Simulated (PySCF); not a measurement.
# HF/6-31G (max memory mb 1860) run of C2H2O2 (glyoxal)

Aim: the charge distribution of C2H2O2 (glyoxal). The job is set up through a Python script.

Program for the calculation: PySCF 2.14.0.

**What is known from experiment.**

The structural and thermochemical values given here for gaseous glyoxal are compiled in reference works.

Electron diffraction combined with ultraviolet spectroscopic data gives $r_g$ bond lengths of $1.526 \pm 0.003$ Å for C–C, $1.212 \pm 0.002$ Å for C=O and $1.132 \pm 0.008$ Å for C–H [1]. The accompanying angles are $121.2 \pm 0.2^\circ$ for C–C=O and $112.2 \pm 1.7^\circ$ for H–C–C [1].

Ultraviolet spectroscopy gives a C–H length $r_0$ of $1.109 \pm 0.008$ Å in the ground state $X\,^1A_g$ and $1.115 \pm 0.01$ Å in the excited state $A\,^1A_u$ [1]. The two states thus agree within their uncertainties. The ground-state $r_0$ is 0.023 Å shorter than $r_g$, and the different definitions probably account for much of this: $r_g$ is a thermal average of the internuclear distance, whereas $r_0$ is an effective length derived from ground-state rotational constants. Anharmonic stretching makes the C–H $r_g$ longer than the equilibrium distance by roughly 0.02 Å.

The standard enthalpy of formation of the gas from the elements is $-212$ kJ/mol [2]. A comparison with electronic energies requires thermal terms and the zero-point energy, which is roughly 90 kJ/mol for the molecule and is partly offset by that of the elements.

Sources

[1] a printed reference work, on structures of free polyatomic molecules
[2] a printed reference work, on standard thermodynamic properties of inorganic and organic substances

The runs below aren't set against these values.

**1. Starting point**

The species is C2H2O2 (6 atoms), meant as a singlet with charge 0. SMILES: `O=CC=O`. The coordinates come from a PBE0-D4/def2-TZVP relaxation. This is one conformer, not always the lowest.

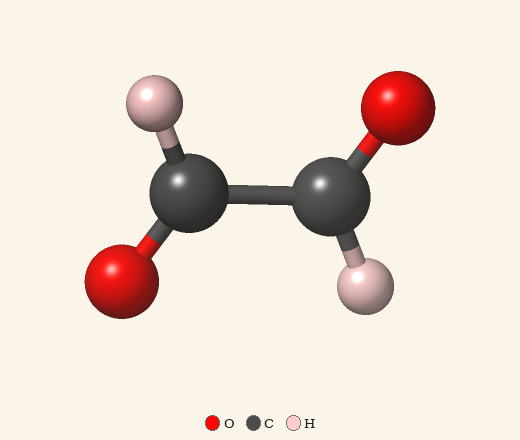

Viewed from a chosen angle; oxygen red, carbon dark grey, hydrogen pink.

**2. Energy and one-electron properties at HF/6-31G (max memory mb 1860)**

calc.py

```python
import numpy
from pyscf import gto, scf, lo

molecule = gto.M(
    atom='''
O      1.138970    -0.294510    -1.255700
C      0.523200     0.330160    -0.440590
C     -0.523400    -0.330110     0.440390
O     -1.136970     0.293940     1.257630
H      0.661710     1.415330    -0.264310
H     -0.663500    -1.414820     0.262570
''',
    verbose=3,
    max_memory=1860,
    spin=0,
    charge=0,
    basis='6-31g',
)

mf = molecule.RHF()
mf.conv_tol = 1e-10
mf.kernel()
if not mf.converged:
    mf = mf.newton().run(mf.mo_coeff, mf.mo_occ)

e_tot = mf.e_tot
print(f'total energy: {e_tot:.8f} hartree')
dip = mf.dip_moment()
pop, q = mf.mulliken_pop()
quad = mf.quad_moment()
occ = mf.mo_coeff[:, mf.mo_occ > 0]
iaos = lo.vec_lowdin(lo.iao.iao(molecule, occ), mf.get_ovlp())
c = iaos.T @ mf.get_ovlp() @ occ
pop_iao, q_iao = scf.hf.mulliken_pop(lo.iao.reference_mol(molecule), (c * mf.mo_occ[mf.mo_occ > 0]) @ c.T, numpy.eye(c.shape[0]), verbose=0)
print('IAO charges', numpy.round(q_iao, 4))
```

Command:

```console
$ OMP_NUM_THREADS=1 python calc.py
```

Log:

```text
converged SCF energy = -226.474200236306
total energy: -226.47420024 hartree
Dipole moment(X, Y, Z, Debye): -0.00512,  0.00144, -0.00494
 ** Mulliken pop  **
pop of  0 O 1s            1.99805
pop of  0 O 2s            0.92680
pop of  0 O 3s            1.03316
pop of  0 O 2px           0.88456
pop of  0 O 2py           1.09230
pop of  0 O 2pz           0.84828
pop of  0 O 3px           0.55432
pop of  0 O 3py           0.61099
pop of  0 O 3pz           0.50026
pop of  1 C 1s            1.99772
pop of  1 C 2s            0.74285
pop of  1 C 3s            0.45240
pop of  1 C 2px           0.59370
pop of  1 C 2py           0.75288
pop of  1 C 2pz           0.60644
pop of  1 C 3px           0.19650
pop of  1 C 3py           0.26471
pop of  1 C 3pz           0.15546
pop of  2 C 1s            1.99772
pop of  2 C 2s            0.74285
pop of  2 C 3s            0.45240
pop of  2 C 2px           0.59336
pop of  2 C 2py           0.75258
pop of  2 C 2pz           0.60708
pop of  2 C 3px           0.19701
pop of  2 C 3py           0.26482
pop of  2 C 3pz           0.15483
pop of  3 O 1s            1.99805
pop of  3 O 2s            0.92680
pop of  3 O 3s            1.03316
pop of  3 O 2px           0.88439
pop of  3 O 2py           1.09204
pop of  3 O 2pz           0.84872
pop of  3 O 3px           0.55465
pop of  3 O 3py           0.61103
pop of  3 O 3pz           0.49989
pop of  4 H 1s            0.52962
pop of  4 H 2s            0.25899
pop of  5 H 1s            0.52962
pop of  5 H 2s            0.25899
 ** Mulliken atomic charges  **
charge of    0O =     -0.44873
charge of    1C =      0.23734
charge of    2C =      0.23734
charge of    3O =     -0.44873
charge of    4H =      0.21139
charge of    5H =      0.21139
Traceless quadrupole moment (Debye*A):

IAO charges [-0.3675  0.2265  0.2265 -0.3675  0.141   0.141 ]
```

Run time: 0.7 s. Hardware: 1 thread of Arm Neoverse V2, shared host; peak memory 0.12 GiB.

Atomic charges (e):

| atom | Mulliken | IAO |
| --- | --- | --- |
| O1 | -0.449 | -0.367 |
| C2 | +0.237 | +0.227 |
| C3 | +0.237 | +0.227 |
| O4 | -0.449 | -0.367 |
| H5 | +0.211 | +0.141 |
| H6 | +0.211 | +0.141 |

**3. Summary of results**

At HF/6-31G (max memory mb 1860):

| quantity | value |
| --- | --- |
| total energy | -226.47420 Eh |
| dipole moment | 0.01 D |
| HOMO energy | -11.87 eV |
| LUMO energy | 1.12 eV |
| HOMO–LUMO gap | 12.98 eV |

What this shows: Mulliken charges run from -0.45 on O1 to +0.24 on C2; they depend strongly on the basis.
